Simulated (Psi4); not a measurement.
**ICl (iodine monochloride): HF/def2-TZVP (core potential)**

Aim: the vertical singlet–triplet gap of ICl (iodine monochloride) at HF/def2-TZVP (core potential), from 2 runs. 

The calculation is run with Psi4 1.11.

3 further runs of the same task are left out: 3 set aside as unsound or not needed.

**Experimental background.**

All values here are compiled ones from reference works and refer to the gas.

Thermochemistry gives a small positive enthalpy of formation from the elements. At 298 K it is 17.5 ± 0.1 kJ/mol [2], and another compilation has a standard value of 4.25 kcal/mol [1], about 18 kJ/mol. At 0 K the values are 19.1 ± 0.1 kJ/mol [2] and 4.574 ± 0.025 kcal/mol [3], which agree within their uncertainties. The reference state of iodine is the crystal, so a calculated formation enthalpy also needs the energy of solid iodine; the dissociation energy avoids this.

For dissociation into atoms, compiled thermochemical data give 49.6 kcal/mol at 298 K [4]. This is slightly low for that temperature, where the usual value is a little over 50 kcal/mol. Other compilations give an experimental bond energy of 50.5 kcal/mol [5] and a dissociation energy of 2.16 eV [6], about 50 kcal/mol. A static calculation without spin-orbit coupling overestimates the dissociation energy by roughly 0.35 eV, mostly because it misses the fine-structure lowering of the free iodine atom, and by a further 0.02 eV or so if zero-point energy is omitted.

Ionisation of the molecule requires 10.088 ± 0.01 eV [2].

For the bond length, a compilation based mainly on molecular spectroscopy gives 2.32 Å [7], and another gives 2.3207 Å [8].

Hyperfine structure in the microwave rotational spectrum gives a ³⁵Cl quadrupole coupling constant, eQq/h, of −82.5 MHz [10]; the same magnitude appears in a second compilation [9]. This is an older result, and later work gives about −86 MHz. For ¹²⁷I the compiled magnitude is 2944 MHz [9], also an old value, with later measurements slightly smaller.

Sources

[1] a printed reference work, on standard formation enthalpies of inorganic substances
[2] a printed reference work, on gas-phase ionization energies and ion thermochemistry of chlorine compounds
[3] a printed reference work, on enthalpies of formation of small gas molecules
[4] a printed reference work, on bond dissociation energies of gaseous molecules
[5] a printed reference work, on polar covalence and bond energies of gaseous halides
[6] a printed reference work, on electron affinities and diatomic molecule dissociation energies
[7] a printed reference work, on bond energies and bond lengths of simple molecules
[8] a printed reference work, on bond force constants and lengths of diatomic molecules
[9] a printed reference work, on nuclear quadrupole coupling in diatomic halides
[10] a printed reference work, on nuclear quadrupole coupling constants and chemical bonding

This is context; the session makes no direct comparison.

## (1) The structure to begin with

ICl: 2 atoms, total charge 0, spin state singlet. SMILES: `ClI`. The coordinates come from a PBE0-D4/def2-TZVP relaxation.

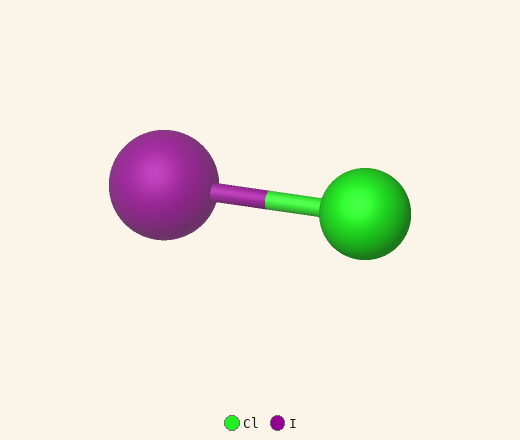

The structure, seen from a chosen angle (chlorine green, iodine purple).

## (2) The energy at HF/def2-TZVP (core potential)

The input, job.json:

```json
{
  "schema_name": "qcschema_input",
  "schema_version": 1,
  "molecule": {
    "schema_name": "qcschema_molecule",
    "schema_version": 2,
    "symbols": ["Cl", "I"],
    "geometry": [0.0, 0.0, -0.00487549, 0.0, 0.0, 4.36356659],
    "molecular_charge": 0,
    "molecular_multiplicity": 1,
    "fix_symmetry": "c1",
    "fix_com": true,
    "fix_orientation": true
  },
  "driver": "energy",
  "model": {
    "method": "scf",
    "basis": "def2-TZVP"
  },
  "keywords": {
    "puream": true,
    "e_convergence": 1e-09,
    "d_convergence": 1e-08,
    "scf_type": "pk",
    "scf_properties": ["LOWDIN_CHARGES", "DIPOLE", "QUADRUPOLE"]
  }
}
```

On the command line:

```bash
psi4 --qcschema job.json -n 1 --memory 2200MB
```

stdout:

```text
[...]
    !!!  WARNING: ECP capability is in beta. Please check occupations closely.  !!!
[...]
  Running in c1 symmetry.
[...]
  Nuclear repulsion =   97.288688327990840
[...]
  Multiplicity = 1
[...]
  Nalpha       = 21
  Nbeta        = 21
[...]
    Number of basis functions: 87
[...]
   @RHF iter   1:  -756.09957158025850   -2.91404e+00   5.35905e-03 DIIS/ADIIS
[...]
   @RHF iter  11:  -756.16562294582218   -8.98126e-12   5.04307e-09 DIIS
[...]
    Orbital Energies [Eh]
    ---------------------
    Doubly Occupied:
       1A   -104.861428     2A    -10.587958     3A     -8.054657
       4A     -8.052790     5A     -8.052790     6A     -7.785066
       7A     -5.643181     8A     -5.627749     9A     -5.627749
      10A     -2.339604    11A     -2.332691    12A     -2.332691
      13A     -2.315670    14A     -2.315670    15A     -1.119251
      16A     -0.888836    17A     -0.531806    18A     -0.511018
      19A     -0.511018    20A     -0.386105    21A     -0.386105
[...]
  @RHF Final Energy:  -756.16562294582218
   => Energetics <=
    Nuclear Repulsion Energy =             97.2886883279908403
    One-Electron Energy =               -1346.3809554031390689
    Two-Electron Energy =                 492.9266441293260073
    Total Energy =                       -756.1656229458221787
[...]
 Multipole Moments:
 ------------------------------------------------------------------------------------
     Multipole            Electronic (a.u.)      Nuclear  (a.u.)        Total (a.u.)
 ------------------------------------------------------------------------------------
 L = 1.  Multiply by 2.5417464519 to convert [e a0] to [Debye]
 Dipole X            :         -0.0000002            0.0000000           -0.0000002
 Dipole Y            :          0.0000000            0.0000000            0.0000000
 Dipole Z            :       -108.4860751          109.0062814            0.5202063
 Magnitude           :                                                    0.5202063
 L = 2.  Multiply by 1.3450342976 to convert [e a0^2] to [Debye ang]
 Quadrupole XX       :        -29.9001730            0.0000000          -29.9001730
 Quadrupole XY       :         -0.0000000            0.0000000           -0.0000000
[...]
```

The result, in JSON:

```text
{
 "driver": "energy",
 "model": {
  "method": "scf",
  "basis": "def2-TZVP"
 },
 "success": true,
 "return_result": -756.1656229458222,
 "properties": {
  "calcinfo_nbasis": 87,
  "calcinfo_nmo": 87,
  "calcinfo_nalpha": 21,
  "calcinfo_nbeta": 21,
  "calcinfo_natom": 2,
  "nuclear_repulsion_energy": 97.28868832799084,
  "return_energy": -756.1656229458222,
  "scf_one_electron_energy": -1346.380955403139,
  "scf_two_electron_energy": 492.926644129326,
  "scf_dipole_moment": [-1.5654187361537999e-07, 3.200836819106275e-09, 0.5202063309299518],
  "scf_total_energy": -756.1656229458222,
  "scf_iterations": 11
 }
}
```

Wall time 4.2 s (1 thread of Intel Xeon Platinum 8259CL at 2.50GHz (Skylake/Cascade Lake), shared host); peak memory 0.32 GiB.

## (3) The triplet, same level

The input, job.json:

```json
{
 "schema_name": "qcschema_input",
 "schema_version": 1,
 "molecule": {
  "schema_name": "qcschema_molecule",
  "schema_version": 2,
  "symbols": ["Cl", "I"],
  "geometry": [0.0, 0.0, -0.00487549, 0.0, 0.0, 4.36356659],
  "molecular_charge": 0,
  "molecular_multiplicity": 3,
  "fix_symmetry": "c1",
  "fix_com": true,
  "fix_orientation": true
 },
 "driver": "energy",
 "model": {
  "method": "hf",
  "basis": "def2-TZVP"
 },
 "keywords": {
  "reference": "uhf",
  "puream": true,
  "e_convergence": 1e-09,
  "d_convergence": 1e-08,
  "scf_type": "pk",
  "maxiter": 100,
  "scf_properties": ["MULLIKEN_CHARGES", "QUADRUPOLE", "WIBERG_LOWDIN_INDICES"]
 }
}
```

On the command line:

```bash
psi4 --qcschema job.json -n 1 --memory 2200MB
```

stdout:

```text
[...]
    !!!  WARNING: ECP capability is in beta. Please check occupations closely.  !!!
[...]
  Running in c1 symmetry.
[...]
  Nuclear repulsion =   97.288688327990840
[...]
  Multiplicity = 3
[...]
  Nalpha       = 22
  Nbeta        = 20
[...]
    Number of basis functions: 87
[...]
   @UHF iter   1:  -756.02152017956121   -2.83599e+00   5.29115e-03 ADIIS/DIIS
[...]
   @UHF iter  14:  -756.08981171123446   -1.94404e-11   9.08915e-09 DIIS
[...]
   @S^2 Observed:                2.021763290E+00
[...]
    Orbital Energies [Eh]
    ---------------------
    Alpha Occupied:
       1A   -104.814800     2A    -10.545558     3A     -8.020788
       4A     -8.011531     5A     -8.007798     6A     -7.809972
       7A     -5.667485     8A     -5.658489     9A     -5.646220
      10A     -2.361817    11A     -2.359356    12A     -2.349540
      13A     -2.342499    14A     -2.341470    15A     -1.129484
      16A     -0.956314    17A     -0.591127    18A     -0.533349
      19A     -0.501731    20A     -0.439030    21A     -0.403100
      22A     -0.307658
    Alpha Virtual:
      23A      0.227413    24A      0.229061    25A      0.246375
[...]
  @UHF Final Energy:  -756.08981171123446
   => Energetics <=
    Nuclear Repulsion Energy =             97.2886883279908403
    One-Electron Energy =               -1346.5222437779211759
    Two-Electron Energy =                 493.1437437386958322
    Total Energy =                       -756.0898117112344607
  UHF NO Occupations:
  HONO-2 :   20  A 1.9953889
  HONO-1 :   21  A 1.0000000
[...]
 Multipole Moments:
 ------------------------------------------------------------------------------------
     Multipole            Electronic (a.u.)      Nuclear  (a.u.)        Total (a.u.)
 ------------------------------------------------------------------------------------
 L = 1.  Multiply by 2.5417464519 to convert [e a0] to [Debye]
 Dipole X            :         -0.0000000            0.0000000           -0.0000000
 Dipole Y            :          0.0000000            0.0000000            0.0000000
 Dipole Z            :       -108.0947501          109.0062814            0.9115313
 Magnitude           :                                                    0.9115313
 L = 2.  Multiply by 1.3450342976 to convert [e a0^2] to [Debye ang]
 Quadrupole XX       :        -29.9321808            0.0000000          -29.9321808
 Quadrupole XY       :          0.0506573            0.0000000            0.0506573
[...]
  Mulliken Charges: (a.u.)
   Center  Symbol    Alpha    Beta     Spin     Total
       1    CL     8.91885  8.41001  0.50884 -0.32886
       2     I    13.08115 11.58999  1.49116  0.32886
   Total alpha = 22.00000, Total beta = 20.00000, Total charge =  0.00000
  Wiberg Bond Indices using Orthogonal Lowdin Orbitals:
  Total Bond Index:
  Irrep: 1 Size: 2 x 2
                 1                   2
[...]
```

The result, in JSON:

```text
{
 "driver": "energy",
 "model": {
  "method": "hf",
  "basis": "def2-TZVP"
 },
 "success": true,
 "return_result": -756.0898117112345,
 "properties": {
  "calcinfo_nbasis": 87,
  "calcinfo_nmo": 87,
  "calcinfo_nalpha": 22,
  "calcinfo_nbeta": 20,
  "calcinfo_natom": 2,
  "nuclear_repulsion_energy": 97.28868832799084,
  "return_energy": -756.0898117112345,
  "scf_one_electron_energy": -1346.5222437779212,
  "scf_two_electron_energy": 493.14374373869583,
  "scf_dipole_moment": [-3.761233424967854e-08, 7.657296936511167e-10, 0.9115313248951225],
  "scf_total_energy": -756.0898117112345,
  "scf_iterations": 14
 }
}
```

Wall time 4.8 s (1 thread of Intel Xeon Platinum 8259CL at 2.50GHz (Skylake/Cascade Lake), shared host); peak memory 0.33 GiB.

## (4) Results

Level: HF/def2-TZVP (core potential).

```
                                        quantity          value
                           singlet: total energy  -756.16562 Eh
                          singlet: dipole moment         1.32 D
                            singlet: HOMO energy      -10.51 eV
                            singlet: LUMO energy        0.11 eV
                          singlet: HOMO–LUMO gap       10.62 eV
                           triplet: total energy  -756.08981 Eh
                          triplet: dipole moment         2.32 D
     triplet: HOMO energy (highest over α and β)       -8.37 eV
      triplet: LUMO energy (lowest over α and β)       -1.84 eV
                                   triplet: ⟨S²⟩          2.022
vertical energy of the triplet above the singlet       2.063 eV
```

At this shape the triplet lies 2.06 eV (199 kJ/mol) above the singlet.
